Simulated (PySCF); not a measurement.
**HF/3-21G run of CF2 (SMILES F[C]F)**

What is the energy change on altering one bond length of CF2 at HF/3-21G? 

The results are computed with PySCF 2.14.0.

2 further runs of the same task are left out: 2 set aside as unsound or not needed.

**What is known from experiment.**

Difluorocarbene is a bent triatomic molecule with a singlet ground state, X ¹A₁. The values below are for the gas and come from reference works.

The rotational constants of the ground vibrational level are A₀ = 2.947 cm⁻¹, B₀ = 0.417 cm⁻¹ and C₀ = 0.365 cm⁻¹ [6], which make the molecule a nearly prolate asymmetric top. The F–C–F angle is 104.9° in the r₀ structure [6], an effective geometry that includes zero-point motion. The electric dipole moment is given as 0.47 D [4] and 0.46 D [5].

The enthalpy of formation from the elements, derived from a photoionization onset, is −199.7 ± 5.6 kJ/mol at 0 K and −199.2 ± 5.6 kJ/mol at 298 K [1]. Another compiled value at 298 K is −194.1 ± 9.2 kJ/mol [3], which agrees within the uncertainties. An old value for 0 K, −43.6 ± 1.5 kcal/mol [2], or about −180 kJ/mol, is less negative than later work indicates, and its stated uncertainty should not be relied on. In a comparison made through atomization energies, the zero-point energy of CF₂, roughly 18 kJ/mol, has to be subtracted from the static binding energy; it is larger than any of these uncertainties.

The electron affinity is listed as 0.165 ± 0.01 eV [8]. This is an older value, and later work gives about 0.18 eV.

In fluorocarbon plasmas, CF₂ has been detected by laser-induced fluorescence with excitation at 226 nm in the A ¹B₁ ← X ¹A₁ system [7]. That wavelength pumps a high vibronic band. It is neither the absorption maximum nor the band origin, which lies near 270 nm, and so is not a vertical or adiabatic excitation energy.

Sources

[1] a printed reference work, on dissociative photoionization thermochemistry of fluorinated ethenes
[2] a printed reference work, on enthalpies of formation of small gas molecules
[3] a printed reference work, on heats of formation of free radicals
[4] a printed reference work, on electric dipole moments of small molecules
[5] a printed reference work, on gas-phase electric dipole moments of small molecules
[6] a printed reference work, on rotational constants and geometry of small molecules
[7] a printed reference work, on laser-induced fluorescence detection of plasma species
[8] a printed reference work, on electron affinities of molecules and radicals

This is context; the session makes no direct comparison.

### 1 The structure to begin with

The species is CF2 (3 atoms), meant as a singlet with charge 0. SMILES: `F[C]F`. The coordinates come from a PBE0-D4/def2-TZVP relaxation.

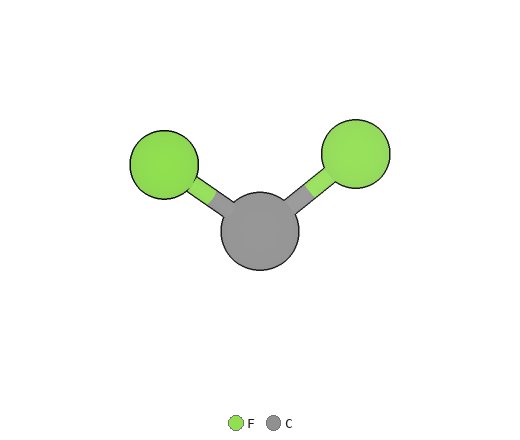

Viewed from a chosen angle; fluorine green, carbon grey.

### 2 The energy at HF/3-21G

start.xyz

```xyz
3

F      0.316310     0.971410     0.281600
C      0.382340    -0.318520     0.175150
F     -0.698640    -0.652890    -0.456750
```

input.py

```python
from pyscf import gto

mol = gto.M(
    atom='start.xyz',
    verbose=3,
    basis='3-21g',
    max_memory=1860,
)

mf = mol.RHF()
mf.conv_tol = 1e-10
mf.kernel()
if not mf.converged:
    mf = mf.newton().run(mf.mo_coeff, mf.mo_occ)

etot = mf.e_tot
print('E = %.10f Eh' % etot)
```

Launch:

```bash
OMP_NUM_THREADS=1 python input.py
```

Standard output:

```text
converged SCF energy = -235.373498954709
E = -235.3734989547 Eh
```

It took 2.9 s on 1 thread of Intel Xeon at 2.50GHz (Skylake/Cascade Lake), shared host; peak memory 0.12 GiB.

### 3 The distorted shape at the same level

input.py

```python
from pyscf import gto

mol = gto.Mole()
mol.atom = '''
F    0.856799   1.138595   0.597549
C    0.922829  -0.151335   0.491099
F   -0.698640  -0.652890  -0.456750
'''
mol.max_memory = 1860
mol.basis = '3-21g'
mol.verbose = 3
mol.build()

mf = mol.RHF()
mf.conv_tol = 1e-10
mf.kernel()
if not mf.converged:
    mf = mf.newton().run(mf.mo_coeff, mf.mo_occ)

energy = mf.e_tot
print(f'total energy: {energy:.8f} hartree')
```

Launch:

```bash
OMP_NUM_THREADS=1 python input.py
```

Standard output:

```text
converged SCF energy = -235.262525548449
total energy: -235.26252555 hartree
```

Wall time 1.8 s (1 thread of Intel Xeon at 2.50GHz (Skylake/Cascade Lake), shared host); peak memory 0.12 GiB.

### 4 What came out

Level: HF/3-21G.

| quantity | value |
| --- | --- |
| first shape: total energy | -235.37350 Eh |
| first shape: dipole moment | 0.16 D |
| first shape: HOMO energy | -12.70 eV |
| first shape: LUMO energy | 2.68 eV |
| first shape: HOMO–LUMO gap | 15.38 eV |
| distorted shape: total energy | -235.26253 Eh |
| distorted shape: dipole moment | 3.15 D |
| distorted shape: HOMO energy | -12.40 eV |
| distorted shape: LUMO energy | 0.25 eV |
| distorted shape: HOMO–LUMO gap | 12.65 eV |
| energy change with the C2–F3 bond stretched from 1.296 to 1.944 Å | 3.020 eV |

With the C2–F3 bond stretched from 1.296 to 1.944 Å the energy rises by 3.02 eV (291 kJ/mol). The first shape isn't relaxed at this level, so the change isn't measured from a minimum.
